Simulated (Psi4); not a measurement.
# HF/def2-TZVPD (ints tolerance 1e-12, sweep point 6) run of GeO (SMILES [O]=[Ge])

Aim: the vertical ionisation energy of GeO at HF/def2-TZVPD (ints tolerance 1e-12, sweep point 6), from 2 runs. 

The results are computed with Psi4 1.11.

4 further runs of the same task are left out: 4 set aside as unsound or not needed.

**Experimental background.**

Germanium monoxide is a closed-shell diatomic with ten valence electrons, isovalent with CO and SiO, and it has a short, strong and polar multiple bond.

The equilibrium Ge–O distance in the X ¹Σ⁺ ground state, compiled from spectroscopy, is 1.625 Å [2]. Two other reference works give 1.651 Å [3] and 1.650 Å [4] for the gaseous molecule. These are old values, too long by about 0.03 Å, and the shorter distance is the one to set beside a computed equilibrium geometry.

The harmonic wavenumber ωₑ of the ground state is 986.49 cm⁻¹, also a compiled spectroscopic value [2]. The observed stretching fundamental of ⁷⁴Ge¹⁶O in an inert gas matrix is 973 cm⁻¹ [5]. The two are different quantities: anharmonicity lowers the fundamental by roughly 9 cm⁻¹, and the matrix can shift it further. A harmonic calculation therefore belongs beside ωₑ.

For the strength of the bond, reference works give 669 kJ/mol [6] and, in an older compilation, a dissociation energy of 6.89 eV [7]; on a common scale they differ by about 4 kJ/mol. Both are somewhat higher than the later accepted value of roughly 660 kJ/mol. The polarity of the bond appears in a total dipole moment of 3.282 D for the gaseous molecule [1].

The compiled standard entropy of the gas, 219.91 J/(mol K) [8], is an old value, lower than later tables by about 4 J/(mol K).

Sources

[1] a printed reference work, on electric dipole moments of small molecules
[2] a printed reference work, on spectroscopic constants of ground-state diatomic molecules
[3] a printed reference work, on bond energies and lengths of gaseous monoxides
[4] a printed reference work, on bond properties of heteronuclear diatomic molecules
[5] a printed reference work, on vibrational frequencies of diatomic molecules and radicals
[6] a printed reference work, on melting points, boiling points and bond dissociation energies
[7] a printed reference work, on electron affinities and diatomic molecule dissociation energies
[8] a printed reference work, on germanium electrode potentials and thermodynamic data

This is context; the session makes no direct comparison.

## 1. The system as given

GeO: 2 atoms, total charge 0, spin state singlet. As SMILES, `[O]=[Ge]`. The shape is that of a PBE0-D4/def2-TZVP optimisation.

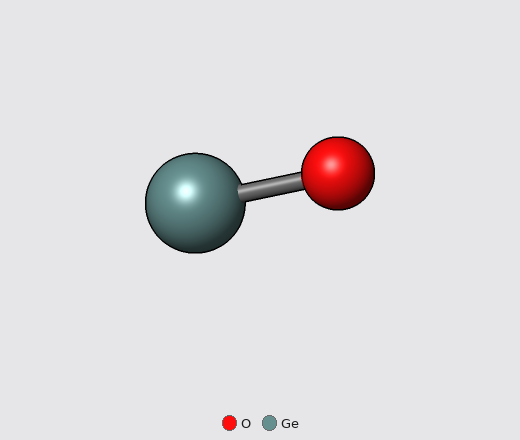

The structure, seen from a chosen angle (oxygen red, germanium teal).

## 2. The energy at HF/def2-TZVPD (ints tolerance 1e-12, sweep point 6)

The input, geo.dat:

```
memory 1.6 GB

molecule {
  0 1
  O      0.000000     0.000000    -0.023040
  Ge     0.000000     0.000000     1.599530
  symmetry c1
}

set {
  basis          def2-TZVPD
  puream         true
  scf_type       direct
  ints_tolerance 1e-12
  maxiter        60
}

e = energy("scf")
```

The run is started by

```console
psi4 -i geo.dat -o geo.out -n 1
```

geo.out:

```text
[...]
  Running in c1 symmetry.
[...]
  Nuclear repulsion =   83.490614230215044
[...]
  Multiplicity = 1
[...]
  Nalpha       = 20
  Nbeta        = 20
[...]
    Number of basis functions: 94
[...]
   @DF-RHF iter   1: -2149.27432261604281   -3.74952e+00   2.76598e-02 DIIS/ADIIS
[...]
   @RHF iter  10: -2150.25381209407306   -1.24664e-08   3.02418e-07 DIIS
[...]
    Orbital Energies [Eh]
    ---------------------
    Doubly Occupied:
       1A   -405.267129     2A    -52.174343     3A    -46.261713
       4A    -46.261713     5A    -46.258507     6A    -20.530115
       7A     -7.219266     8A     -5.194111     9A     -5.194111
      10A     -5.185966    11A     -1.670664    12A     -1.670664
      13A     -1.669015    14A     -1.661564    15A     -1.661564
      16A     -1.224494    17A     -0.610491    18A     -0.448729
      19A     -0.448729    20A     -0.425730
[...]
  @RHF Final Energy: -2150.25381209407306
   => Energetics <=
    Nuclear Repulsion Energy =             83.4906142302150442
    One-Electron Energy =               -3165.4116158272636312
    Two-Electron Energy =                 931.6671895029750203
    Total Energy =                      -2150.2538120940735098
[...]
 Multipole Moments:
 ------------------------------------------------------------------------------------
     Multipole            Electronic (a.u.)      Nuclear  (a.u.)        Total (a.u.)
 ------------------------------------------------------------------------------------
 L = 1.  Multiply by 2.5417464519 to convert [e a0] to [Debye]
 Dipole X            :         -0.0000000            0.0000000           -0.0000000
 Dipole Y            :          0.0000000            0.0000000            0.0000000
 Dipole Z            :          4.3670355           -2.7121121            1.6549234
 Magnitude           :                                                    1.6549234
[...]
```

Wall time 4.8 s (1 thread of Intel Xeon at 2.70GHz, shared host); peak memory 0.24 GiB.

## 3. The doublet cation, same level

The input, input.in:

```
memory 1600 MB

molecule geom {
  1 2
  O      0.000000     0.000000    -0.023040
  Ge     0.000000     0.000000     1.599530
  symmetry c1
}

set {
  reference uhf
  puream true
  scf_type direct
  ints_tolerance 1e-12
  maxiter 100
}

energy_value, wavefunction = energy('scf/def2-TZVPD', return_wfn=True)
```

The run is started by

```console
psi4 input.in input.out -n 1
```

input.out:

```text
[...]
  Running in c1 symmetry.
[...]
  Nuclear repulsion =   83.490614230215044
[...]
  Multiplicity = 2
[...]
  Nalpha       = 20
  Nbeta        = 19
[...]
    Number of basis functions: 94
[...]
   @DF-UHF iter   1: -2148.98138786454729   -3.45658e+00   2.69530e-02 DIIS/ADIIS
[...]
   @UHF iter  15: -2149.90063719064256   -1.20162e-08   3.07396e-07 DIIS
[...]
   @S^2 Observed:                7.962333532E-01
[...]
    Orbital Energies [Eh]
    ---------------------
    Alpha Occupied:
       1A   -405.602925     2A    -52.506555     3A    -46.593061
       4A    -46.592933     5A    -46.592933     6A    -20.902110
       7A     -7.550636     8A     -5.523992     9A     -5.520608
      10A     -5.520608    11A     -2.010082    12A     -1.995456
      13A     -1.995456    14A     -1.994502    15A     -1.994502
      16A     -1.630139    17A     -1.019463    18A     -0.833689
      19A     -0.833689    20A     -0.769113
    Alpha Virtual:
      21A     -0.227416    22A     -0.227416    23A     -0.108460
      24A     -0.088055    25A     -0.026012    26A     -0.026012
[...]
  @UHF Final Energy: -2149.90063719064256
   => Energetics <=
    Nuclear Repulsion Energy =             83.4906142302150442
    One-Electron Energy =               -3152.1267216575179191
    Two-Electron Energy =                 918.7354702366601487
    Total Energy =                      -2149.9006371906425557
  UHF NO Occupations:
  HONO-2 :   18  A 1.9956928
  HONO-1 :   19  A 1.9866256
[...]
 Multipole Moments:
 ------------------------------------------------------------------------------------
     Multipole            Electronic (a.u.)      Nuclear  (a.u.)        Total (a.u.)
 ------------------------------------------------------------------------------------
 L = 1.  Multiply by 2.5417464519 to convert [e a0] to [Debye]
 Dipole X            :         -0.0000000            0.0000000           -0.0000000
 Dipole Y            :          0.0000000            0.0000000            0.0000000
 Dipole Z            :          3.7646256           -2.7121121            1.0525135
 Magnitude           :                                                    1.0525135
[...]
```

Wall time 5.7 s (1 thread of Intel Xeon at 2.70GHz, shared host); peak memory 0.24 GiB.

## 4. Summary of results

At HF/def2-TZVPD (ints tolerance 1e-12, sweep point 6):

```
                                          quantity           value
                         singlet GeO: total energy  -2150.25381 Eh
                        singlet GeO: dipole moment          4.21 D
                          singlet GeO: HOMO energy       -11.58 eV
                          singlet GeO: LUMO energy         0.70 eV
                        singlet GeO: HOMO–LUMO gap        12.28 eV
                      doublet cation: total energy  -2149.90064 Eh
doublet cation: HOMO energy (highest over α and β)       -20.93 eV
 doublet cation: LUMO energy (lowest over α and β)        -7.64 eV
                              doublet cation: ⟨S²⟩           0.796
vertical ionisation energy (to the doublet cation)        9.610 eV
```

**Reading.** Removing an electron at fixed nuclei costs 9.61 eV (222 kcal/mol). The negative HOMO energy of the first species, 11.58 eV, lies 1.97 eV above that difference.
